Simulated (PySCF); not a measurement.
# FCI/STO-3G run of As2 (SMILES [As]#[As])

Aim: the energy change on altering one bond length of As2 at FCI/STO-3G, from 2 runs. Input form: a Python script.

The calculation is run with PySCF 2.14.0.

8 further runs of the same task are left out: 2 that didn't finish, 6 set aside as unsound or not needed.

**Experimental background.**

The values describe the free arsenic dimer and come from reference works. For the ground state, X ¹Σg⁺, the compiled equilibrium bond length is 2.103 Å [1] and the compiled harmonic frequency ωe is 429.6 cm⁻¹ [1]. Both refer to the minimum of the potential curve, so a computed bond length and harmonic frequency can be set directly beside them.

The dissociation energy is given as 3.96 eV [1], 91 kcal/mol [3] and 91.6 kcal/mol [4], the last being an old compiled value. The three agree to within 1 kcal/mol, but reference works often draw on the same measurements, so this need not be independent confirmation. The energy is that of breaking the whole triple bond, and the separated atoms have to be computed in their spin-polarised quartet ground state.

The first ionisation potential is compiled as 9.69 eV [2]. It is a difference in total energy between cation and molecule, not an orbital energy.

The enthalpy of formation of the gas from the elements is listed as 53.30 kcal/mol at 0 K [5] and 53.1 kcal/mol at 298.15 K [5]. These are old values and later evaluations are lower, so neither is a sound benchmark. The comparison would also test the description of solid arsenic, the reference state, as much as that of the molecule.

Sources

[1] a printed reference work, on molecular orbitals and spectroscopic parameters of dimers
[2] a printed reference work, on ionic radii, ionisation potentials and electron affinities
[3] a printed reference work, on polar covalent bond energies of small molecules
[4] a printed reference work, on covalent bond energies and electronegativity of elements
[5] a printed reference work, on standard thermochemical data for arsenic and barium compounds

This is context; the session makes no direct comparison.

### 1 Starting point

As2 has 2 atoms, charge 0, and is taken as a singlet. SMILES: `[As]#[As]`. Geometry: relaxed at PBE0-D4/def2-TZVP.

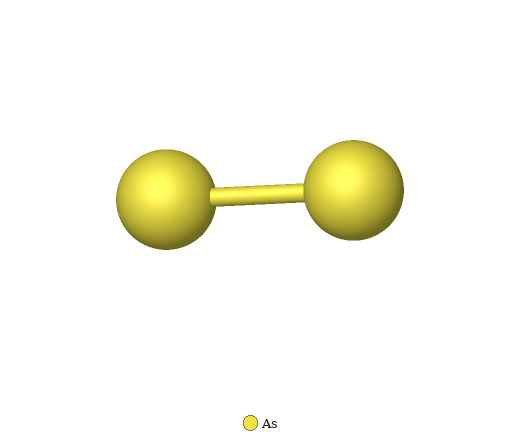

The structure, seen from a chosen angle (arsenic yellow).

### 2 A single-point energy at FCI/STO-3G

The input, mol.xyz:

```xyz
2

As     0.000000     0.000000     0.002480
As     0.000000     0.000000     2.091490
```

The input, calc.py:

```python
from pyscf import gto, mcscf
from pyscf import fci

system = gto.M(
    atom='mol.xyz',
    verbose=3,
    max_memory=1860,
    basis='sto-3g',
    spin=0,
)

mf = system.RHF()
mf.conv_tol = 1e-10
mf.kernel()
if not mf.converged:
    mf = mf.newton().run(mf.mo_coeff, mf.mo_occ)

cas = mcscf.CASCI(mf, mf.mo_coeff.shape[-1] - 18, (system.nelec[0] - 18, system.nelec[1] - 18))  # full CI above the frozen core
cas.fcisolver = fci.direct_spin0.FCI(system)  # even spin states alone
cas.kernel()
print('<S^2> = %.4f' % cas.fcisolver.spin_square(cas.ci, cas.ncas, cas.nelecas)[0])
e_final = cas.e_tot
print('E = %.10f Eh' % e_final)
```

Launch:

```console
$ OMP_NUM_THREADS=1 python calc.py
```

The program printed:

```text
converged SCF energy = -4418.55157538315
CASCI E = -4418.67720857539  E(CI) = -274.493157100495  S^2 = 0.0000000
<S^2> = 0.0000
E = -4418.6772085754 Eh
```

It took 30 s on 1 thread of Arm Neoverse V2, shared host; peak memory 0.26 GiB.

### 3 The distorted shape

The input, calc.py:

```python
from pyscf import gto, mcscf
from pyscf import fci

mol = gto.Mole()
mol.atom = [
    ('As', (0.000000, -0.000000, -0.415310)),
    ('As', (-0.000000, 0.000000, 2.091490)),
]
mol.basis = 'sto-3g'
mol.verbose = 4
mol.max_memory = 1860
mol.build()

mf = mol.RHF()
mf.conv_tol = 1e-10
mf.kernel()
if not mf.converged:
    mf = mf.newton().run(mf.mo_coeff, mf.mo_occ)

cas = mcscf.CASCI(mf, mf.mo_coeff.shape[-1] - 18, (mol.nelec[0] - 18, mol.nelec[1] - 18))  # full CI above the frozen core
cas.fcisolver = fci.direct_spin0.FCI(mol)  # even spin states alone
cas.kernel()
print('<S^2> = %.4f' % cas.fcisolver.spin_square(cas.ci, cas.ncas, cas.nelecas)[0])
e_tot = cas.e_tot
print(f'total energy: {e_tot:.8f} hartree')
```

Launch:

```console
$ OMP_NUM_THREADS=1 python calc.py
```

The program printed:

```text
PySCF version 2.14.0

[INPUT] num. atoms = 2
[INPUT] num. electrons = 66
[INPUT] charge = 0
[INPUT] spin (= nelec alpha-beta = 2S) = 0
[INPUT] symmetry False subgroup None
[INPUT] Mole.unit = angstrom
[INPUT] Symbol           X                Y                Z      unit          X                Y                Z       unit  Magmom
[INPUT]  1 As     0.000000000000   0.000000000000  -0.415310000000 AA    0.000000000000   0.000000000000  -0.784822156793 Bohr   0.0
[INPUT]  2 As     0.000000000000   0.000000000000   2.091490000000 AA    0.000000000000   0.000000000000   3.952343292267 Bohr   0.0

nuclear repulsion = 229.884307759646
number of shells = 16
number of NR pGTOs = 108
number of NR cGTOs = 36
basis = sto-3g
ecp = {}

******** <class 'pyscf.scf.hf.RHF'> ********
method = RHF
initial guess = minao
damping factor = 0
level_shift factor = 0
DIIS = <class 'pyscf.scf.diis.CDIIS'>
diis_start_cycle = 1
diis_space = 8
diis_damp = 0
SCF conv_tol = 1e-10
SCF conv_tol_grad = None
SCF max_cycles = 50
direct_scf = True
direct_scf_tol = 1e-13
Set gradient conv threshold to 1e-05
Initial guess from minao.
init E= -4411.99296329065
  HOMO = -0.55043483645748  LUMO = -0.430868269454632  gap/eV = 3.25357
cycle= 1 E= -4418.41482076183  delta_E= -6.42  |g|= 0.24  |ddm|= 2.37
  HOMO = -0.155281786069888  LUMO = 0.126709860439972  gap/eV = 7.67338
cycle= 2 E= -4418.42471154894  delta_E= -0.00989  |g|= 0.0208  |ddm|= 0.238
  HOMO = -0.160662094277941  LUMO = 0.123003728533977  gap/eV = 7.71894
cycle= 3 E= -4418.4249440419  delta_E= -0.000232  |g|= 0.00298  |ddm|= 0.0486
  HOMO = -0.161453657753182  LUMO = 0.122504306696462  gap/eV = 7.72689
cycle= 4 E= -4418.42495013351  delta_E= -6.09e-06  |g|= 0.000151  |ddm|= 0.00908
  HOMO = -0.161452654327611  LUMO = 0.122504726118679  gap/eV = 7.72687
cycle= 5 E= -4418.42495014461  delta_E= -1.11e-08  |g|= 2.45e-05  |ddm|= 0.000251
  HOMO = -0.161450016750586  LUMO = 0.122506100995446  gap/eV = 7.72684
cycle= 6 E= -4418.42495014494  delta_E= -3.3e-10  |g|= 2.49e-07  |ddm|= 5.56e-05
  HOMO = -0.161450007033586  LUMO = 0.122506107164117  gap/eV = 7.72684
cycle= 7 E= -4418.42495014494  delta_E= 9.09e-13  |g|= 5.12e-08  |ddm|= 3.59e-07
  HOMO = -0.161450007138648  LUMO = 0.122506106768172  gap/eV = 7.72684
Extra cycle  E= -4418.42495014494  delta_E= 2.73e-12  |g|= 1.56e-08  |ddm|= 6.92e-08
converged SCF energy = -4418.42495014494

******** <class 'pyscf.mcscf.casci.CASCI'> ********
CAS (15e+15e, 18o), ncore = 18, nvir = 0
natorb = False
canonicalization = True
sorting_mo_energy = False
******** <class 'pyscf.fci.direct_spin0.FCISolver'> ********
max. cycles = 100
conv_tol = 1e-10
davidson only = False
linear dependence = 1e-14
level shift = 0.001
max iter space = 12
nroots = 1
pspace_size = 400
spin = None
Density matrix diagonal elements [1.99998785 1.99998785 1.99998706 1.99998706 1.99997897 1.99998118
 1.99998118 1.99998306 1.99998306 1.999899   1.98903729 1.98983938
 1.93122239 1.6124834  1.6124834  0.3917518  0.3917518  0.08167427]
CASCI converged
CASCI E = -4418.62438218306  E(CI) = -264.922062343672  S^2 = 0.0000000
<S^2> = 0.0000
total energy: -4418.62438218 hartree
```

It took 47 s on 1 thread of Arm Neoverse V2, shared host; peak memory 0.26 GiB.

### 4 Outcome

At FCI/STO-3G, 18 core orbitals frozen:

```
                                                           quantity           value
                                          first shape: total energy  -4418.67721 Eh
                  first shape: dipole moment (Hartree–Fock density)          0.00 D
                   first shape: HOMO energy (Hartree–Fock orbitals)        -6.20 eV
                   first shape: LUMO energy (Hartree–Fock orbitals)         4.47 eV
                 first shape: HOMO–LUMO gap (Hartree–Fock orbitals)        10.67 eV
          first shape: correlation energy (18 core orbitals frozen)      -125.6 mEh
                                      distorted shape: total energy  -4418.62438 Eh
              distorted shape: dipole moment (Hartree–Fock density)          0.00 D
               distorted shape: HOMO energy (Hartree–Fock orbitals)        -4.39 eV
               distorted shape: LUMO energy (Hartree–Fock orbitals)         3.33 eV
             distorted shape: HOMO–LUMO gap (Hartree–Fock orbitals)         7.73 eV
      distorted shape: correlation energy (18 core orbitals frozen)      -199.4 mEh
energy change with the As1–As2 bond stretched from 2.089 to 2.507 Å        1.437 eV
```

What this shows: With the As1–As2 bond stretched from 2.089 to 2.507 Å the energy rises by 1.44 eV (33 kcal/mol). The first shape isn't relaxed at this level, so the change isn't measured from a minimum. The minimal basis adds a large error of its own.
